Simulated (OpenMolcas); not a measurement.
**SiH (SMILES [SiH]): a chain of runs**

Wanted: a series of 9 runs (ROHF/cc-pVDZ, CASSCF(5,5)/cc-pVDZ, CASPT2(5,5)/cc-pVDZ, CASPT2[IPEA 0](5,5)/cc-pVDZ, SC-NEVPT2(5,5)/cc-pVDZ, PC-NEVPT2(5,5)/cc-pVDZ, MC-PDFT[tPBE](5,5)/cc-pVDZ, MRCI(5,5)/cc-pVDZ, and more) of SiH. 

The results are computed with OpenMolcas 26.06.

**What is known from experiment.**

Silylidyne, SiH: measured properties of the free radical

All values refer to the gas-phase diatomic molecule and, apart from the plasma measurement, describe its ground state. All are taken from reference works.

Electronic spectroscopy gives the rotational constant of the X ²Π state, B_e = 7.500 cm⁻¹ [5]. For ²⁸SiH this constant corresponds to the compiled bond lengths, which are 1.520 Å [2] and 1.521 Å [3].

For the vibration, molecular spectroscopy gives a harmonic wavenumber ω_e of 2045 cm⁻¹ for ²⁸SiH [4], while another compilation has 2041.8 cm⁻¹ [2]. Both are harmonic constants, so they compare directly with a calculated harmonic frequency and not with an anharmonic fundamental.

Laser-induced fluorescence detects the radical in silane or disilane plasmas, where it is excited from X ²Π to A ²Δ at 413 nm [6]. This corresponds to a photon energy of about 3.0 eV.

The compiled dissociation energy D₀ is 3.06 eV [4]. It is counted from the lowest vibrational level, so a well depth calculated without zero-point energy should be larger by roughly 0.13 eV, which far exceeds the last digit quoted.

Compiled thermochemical data give an enthalpy of formation from the elements of 376.6 ± 8.4 kJ/mol at 298 K [1]. That uncertainty, nearly 0.1 eV, limits how closely the value can test a calculated energy.

Sources

[1] a printed reference work, on enthalpies of formation of free radicals
[2] a printed reference work, on ab initio calculations of small molecule properties
[3] a printed reference work, on bond force constants and lengths of diatomic molecules
[4] a printed reference work, on spectroscopic constants of diatomic molecules
[5] a printed reference work, on spectroscopic constants of diatomic molecules
[6] a printed reference work, on laser-induced fluorescence detection of plasma species

This is context; the session makes no direct comparison.

## 1. The system as given

SiH: 2 atoms, total charge 0, spin state doublet. SMILES: `[SiH]`. The Si1–H2 distance was set to 2.298 Å, away from the relaxed value.

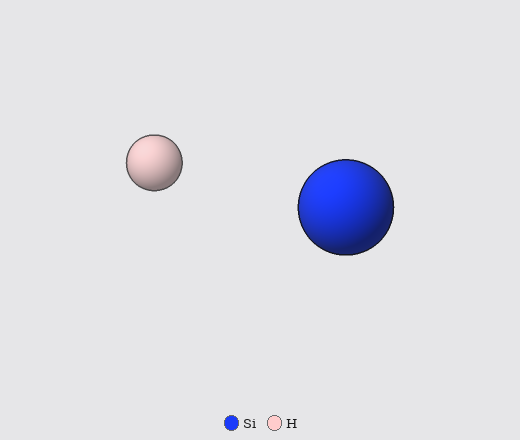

Viewed from a chosen angle; silicon blue, hydrogen pink.

## 2. The energy at ROHF/cc-pVDZ (run 1)

step1.inp

```
&GATEWAY
  BasLib=$CurrDir
  Coord
  2
  bohr
  Si     0.00000000     0.00000000    -1.46162757
  H      0.00000000     0.00000000     2.88020718
  Basis=cc-pVDZ
  Group=NoSym

&SEWARD

&SCF
  UHF
  Spin=2
  PrOrbitals=1 1

&RASSCF
  FileOrb=$Project.UnaOrb
  Spin=2
  Nactel=1 0 0
  Inactive=7
  Ras2=1
  OutOrbitals=Canonical
  OrbListing=Nothing
```

The basis set cc-pVDZ is read from a file made from the Basis Set Exchange's data (not shown).

On the command line:

```bash
export MOLCAS_MEM=1860
pymolcas step1.inp > step1.log
```

Log:

```text
--- Start Module: gateway ---
[...]
--- Stop Module: gateway /rc=_RC_ALL_IS_WELL_ ---
[...]
      Basis functions           23
[...]
--- Start Module: scf ---
[...]
       Convergence after  18 Iterations
[...]
::    Total SCF energy                               -289.3685140669
[...]
      Total spin, S                                     0.7141460279
[...]
--- Stop Module: scf /rc=_RC_ALL_IS_WELL_ ---
--- Start Module: rasscf ---
[...]
      Number of active orbitals                  1
[...]
      Spin quantum number                      0.5
[...]
      Active orbitals                            1
[...]
      Number of CSFs                             1
[...]
      Number of root(s) required                 1
[...]
      Convergence after 10 iterations
[...]
      printout of CI-coefficients larger than  0.05 for root  1
      energy=    -289.355595
      conf/sym  1     Coeff  Weight
             1  u   1.00000 1.00000
      Natural orbitals and occupation numbers for root  1
      sym 1:   1.000000
      ************************************************************************************************************************
      *                                                    Final results                                                     *
[...]
::    RASSCF root number  1 Total energy:   -289.35559458
[...]
      Total electronic charge=   15.000000
      Total            charge=   -0.000000
[...]
      Dipole Moment (debye):
      Origin of the operator (angstrom)=    0.0000    0.0000   -0.6936
                   X= -9.8445E-13               Y= -2.2832E-14               Z= -2.2577E+00           Total=  2.2577E+00
      Quadrupole Moment (debye*angstrom):
[...]
--- Stop Module: rasscf /rc=_RC_ALL_IS_WELL_ ---
[...]
```

It took 1.5 s on 1 thread of Intel Xeon 6975P-C (Granite Rapids), shared host; peak memory 0.37 GiB.

## 3. The energy at CASSCF(5,5)/cc-pVDZ (run 2)

step2.inp

```
>>> EXPORT MOLCAS_PRINT=2
&GATEWAY
BasLib = $CurrDir
Coord
2
bohr
Si     0.00000000     0.00000000    -1.46162757
H      0.00000000     0.00000000     2.88020718
Basis = cc-pVDZ
Group = NoSym
&SEWARD
&RASSCF
FileOrb = $CurrDir/step1.RasOrb
Spin = 2
Nactel = 5 0 0
Inactive = 5
Ras2 = 5
OrbListing = Nothing
```

The basis set cc-pVDZ is read from a file made from the Basis Set Exchange's data (not shown).

On the command line:

```bash
export MOLCAS_MEM=1860
pymolcas step2.inp > step2.log
```

Log:

```text
--- Start Module: gateway ---
[...]
--- Stop Module: gateway /rc=_RC_ALL_IS_WELL_ ---
--- Start Module: seward ---
[...]
      Basis functions           23
--- Stop Module: seward /rc=_RC_ALL_IS_WELL_ ---
--- Start Module: rasscf ---
[...]
      Number of active orbitals                  5
[...]
      Spin quantum number                      0.5
[...]
      Active orbitals                            5
[...]
      Number of CSFs                            75
[...]
      Number of root(s) required                 1
[...]
      Convergence after 11 iterations
[...]
      printout of CI-coefficients larger than  0.05 for root  1
      energy=    -289.407361
      conf/sym  11111     Coeff  Weight
             1  22u00  -0.94817 0.89903
             7  2ud0u  -0.08143 0.00663
            33  20u02  -0.25018 0.06259
            34  udu20  -0.09258 0.00857
            38  02u20  -0.11698 0.01368
      Natural orbitals and occupation numbers for root  1
      sym 1:   1.955394   1.849313   1.000000   0.051250   0.144043
      ************************************************************************************************************************
      *                                                    Final results                                                     *
[...]
::    RASSCF root number  1 Total energy:   -289.40736124
[...]
      Total electronic charge=   15.000000
      Total            charge=   -0.000000
[...]
      Dipole Moment (debye):
      Origin of the operator (angstrom)=    0.0000    0.0000   -0.6936
                   X= -1.8820E-13               Y= -6.9570E-14               Z= -1.3061E+00           Total=  1.3061E+00
      Quadrupole Moment (debye*angstrom):
[...]
--- Stop Module: rasscf /rc=_RC_ALL_IS_WELL_ ---
[...]
```

It took 1.1 s on 1 thread of Intel Xeon 6975P-C (Granite Rapids), shared host; peak memory 0.37 GiB.

Runs 3 to 4 aren't shown in full; the table further down has their settings and results.

## 4. A single-point energy at SC-NEVPT2(5,5)/cc-pVDZ (run 5)

step5.input

```
* HSi NEVPT2
>>> EXPORT MOLCAS_PRINT=2

&GATEWAY
  BasLib
  $CurrDir
  Coord
  2
  bohr
  Si     0.00000000     0.00000000    -1.46162757
  H      0.00000000     0.00000000     2.88020718
  Basis
  cc-pVDZ
  Group
  NoSym

&SEWARD

&RASSCF
  FileOrb
  $CurrDir/step2.RasOrb
  Spin
  2
  Nactel
  5 0 0
  Inactive
  5
  Ras2
  5
  OrbListing
  Nothing

&CASPT2
  SC-NEVPT2
  Frozen
  5
```

The basis set cc-pVDZ is read from a file made from the Basis Set Exchange's data (not shown).

On the command line:

```bash
export MOLCAS_MEM=1860
pymolcas step5.input > step5.log
```

Log:

```text
--- Start Module: gateway ---
[...]
--- Stop Module: gateway /rc=_RC_ALL_IS_WELL_ ---
[...]
      Basis functions           23
[...]
--- Start Module: rasscf ---
[...]
      Number of active orbitals                  5
[...]
      Spin quantum number                      0.5
[...]
      Active orbitals                            5
[...]
      Number of CSFs                            75
[...]
      Number of root(s) required                 1
[...]
      Convergence after  4 iterations
[...]
      printout of CI-coefficients larger than  0.05 for root  1
      energy=    -289.407361
      conf/sym  11111     Coeff  Weight
             1  22u00  -0.94817 0.89904
             7  2ud0u  -0.08143 0.00663
            33  20u02  -0.25017 0.06259
            34  udu20  -0.09258 0.00857
            38  02u20  -0.11698 0.01368
      Natural orbitals and occupation numbers for root  1
      sym 1:   1.955394   1.849314   1.000000   0.051250   0.144042
      ************************************************************************************************************************
      *                                                    Final results                                                     *
[...]
::    RASSCF root number  1 Total energy:   -289.40736124
[...]
      Total electronic charge=   15.000000
      Total            charge=   -0.000000
[...]
      Dipole Moment (debye):
      Origin of the operator (angstrom)=    0.0000    0.0000   -0.6936
                   X= -2.0344E-13               Y= -8.1127E-14               Z= -1.3061E+00           Total=  1.3061E+00
      Quadrupole Moment (debye*angstrom):
[...]
--- Stop Module: rasscf /rc=_RC_ALL_IS_WELL_ ---
--- Start Module: caspt2 ---
[...]
 ###    WARNING: User changed nr of frozen orbitals.                         ###
 ###############################################################################
[...]
      E2 (Variational):          -0.0413263627
[...]
      E2 (Variational):          -0.0408930283
      Total energy:            -289.4482542685
[...]
      Reference weight:           0.97427
[...]
::    SC-NEVPT2 Root  1     Total energy:   -289.44825427
[...]
--- Stop Module: caspt2 /rc=_RC_ALL_IS_WELL_ ---
[...]
```

Wall time 1.1 s (1 thread of Intel Xeon 6975P-C (Granite Rapids), shared host); peak memory 0.37 GiB.

Runs 6 to 8 aren't shown in full; the table further down has their settings and results.

## 5. The energy at MRACPF(5,5)/cc-pVDZ (run 9)

step9.inp

```
&GATEWAY
  BASLIB=$CurrDir
  COORD
  2
  bohr
  Si     0.00000000     0.00000000    -1.46162757
  H      0.00000000     0.00000000     2.88020718
  BASIS=cc-pVDZ
  GROUP=NoSym

&SEWARD

&RASSCF
  FILEORB=$CurrDir/step2.RasOrb
  SPIN=2
  NACTEL=5 0 0
  INACTIVE=5
  RAS2=5
  ORBLISTING=Nothing

&MOTRA
  LUMORB
  FROZEN=5

&GUGA
  ELECTRONS=5
  SPIN=2
  INACTIVE=0
  ACTIVE=5
  CIALL=1

&MRCI
  ACPF
```

The basis set cc-pVDZ is read from a file made from the Basis Set Exchange's data (not shown).

On the command line:

```bash
export MOLCAS_MEM=1860
pymolcas step9.inp > step9.log
```

Log:

```text
--- Start Module: gateway ---
[...]
--- Stop Module: gateway /rc=_RC_ALL_IS_WELL_ ---
[...]
      Basis functions           23
[...]
      Number of active orbitals                  5
[...]
      Spin quantum number                      0.5
[...]
      Active orbitals                            5
[...]
      Number of CSFs                            75
[...]
      Number of root(s) required                 1
[...]
      Convergence after  4 iterations
[...]
      printout of CI-coefficients larger than  0.05 for root  1
      energy=    -289.407361
      conf/sym  11111     Coeff  Weight
             1  22u00  -0.94817 0.89904
             7  2ud0u  -0.08143 0.00663
            33  20u02  -0.25017 0.06259
            34  udu20  -0.09258 0.00857
            38  02u20  -0.11698 0.01368
      Natural orbitals and occupation numbers for root  1
      sym 1:   1.955394   1.849314   1.000000   0.051250   0.144042
      ************************************************************************************************************************
      *                                                    Final results                                                     *
[...]
::    RASSCF root number  1 Total energy:   -289.40736124
[...]
      Dipole Moment (debye):
      Origin of the operator (angstrom)=    0.0000    0.0000   -0.6936
                   X= -2.0344E-13               Y= -8.1127E-14               Z= -1.3061E+00           Total=  1.3061E+00
      Quadrupole Moment (debye*angstrom):
[...]
      *** WARNING: Default frozen orbitals is overwritten by user input.
      *** Default values:   2
[...]
--- Start Module: guga ---
[...]
--- Stop Module: guga /rc=_RC_ALL_IS_WELL_ ---
--- Start Module: mrci ---
[...]
       USE THE DEFAULT ACPF G-VALUE GFAC=  0.40000000000000002
[...]
    MR ACPF CALCULATION.
[...]
            REFERENCE CI ENERGY:  -289.40736124
[...]
        ACPF CORRELATION ENERGY:    -0.05778215
                    ACPF ENERGY:  -289.46514339
[...]
      Total electronic charge=   15.000000
      Total            charge=    0.000000
[...]
  ACPF State   1     Total energy:   -289.46514339
[...]
--- Stop Module: mrci /rc=_RC_ALL_IS_WELL_ ---
[...]
```

Run time: 1.2 s. Hardware: 1 thread of Intel Xeon 6975P-C (Granite Rapids), shared host; peak memory 0.37 GiB.

## 6. All runs side by side

```csv
run,level,active rule,inactive,energy (Eh),dipole moment (D) of the reference,wall time
1,ROHF/cc-pVDZ,–,–,-289.355595,2.26,1.5 s
2,"CASSCF(5,5)/cc-pVDZ",full valence,5,-289.407361,1.31,1.1 s
3,"CASPT2(5,5)/cc-pVDZ",full valence,5,-289.448714,1.31,1.1 s
4,"CASPT2[IPEA 0](5,5)/cc-pVDZ",full valence,5,-289.453411,1.31,1.2 s
5,"SC-NEVPT2(5,5)/cc-pVDZ",full valence,5,-289.448254,1.31,1.1 s
6,"PC-NEVPT2(5,5)/cc-pVDZ",full valence,5,-289.448688,1.31,1.1 s
7,"MC-PDFT[tPBE](5,5)/cc-pVDZ",full valence,5,-289.770457,1.31,1.4 s
8,"MRCI(5,5)/cc-pVDZ",full valence,5,-289.463453,1.31,1.2 s
9,"MRACPF(5,5)/cc-pVDZ",full valence,5,-289.465143,1.31,1.2 s
```

## 7. Outcome

| quantity | value |
| --- | --- |
| run 9, MRACPF(5,5)/cc-pVDZ: total energy | -289.46514 Eh |
| run 9, MRACPF(5,5)/cc-pVDZ: dipole moment (CASSCF density) | 1.31 D |

Below the ROHF energy at the same shape and in the same basis (cc-pVDZ): CASSCF(5,5) -51.8 mEh; CASPT2(5,5) -93.1 mEh; CASPT2[IPEA 0](5,5) -97.8 mEh; SC-NEVPT2(5,5) -92.7 mEh; PC-NEVPT2(5,5) -93.1 mEh; MRCI(5,5) -107.9 mEh. Active-space methods hold only the correlation inside their space unless a perturbation or CI step follows. All runs together took 11 s, the longest 1.5 s.
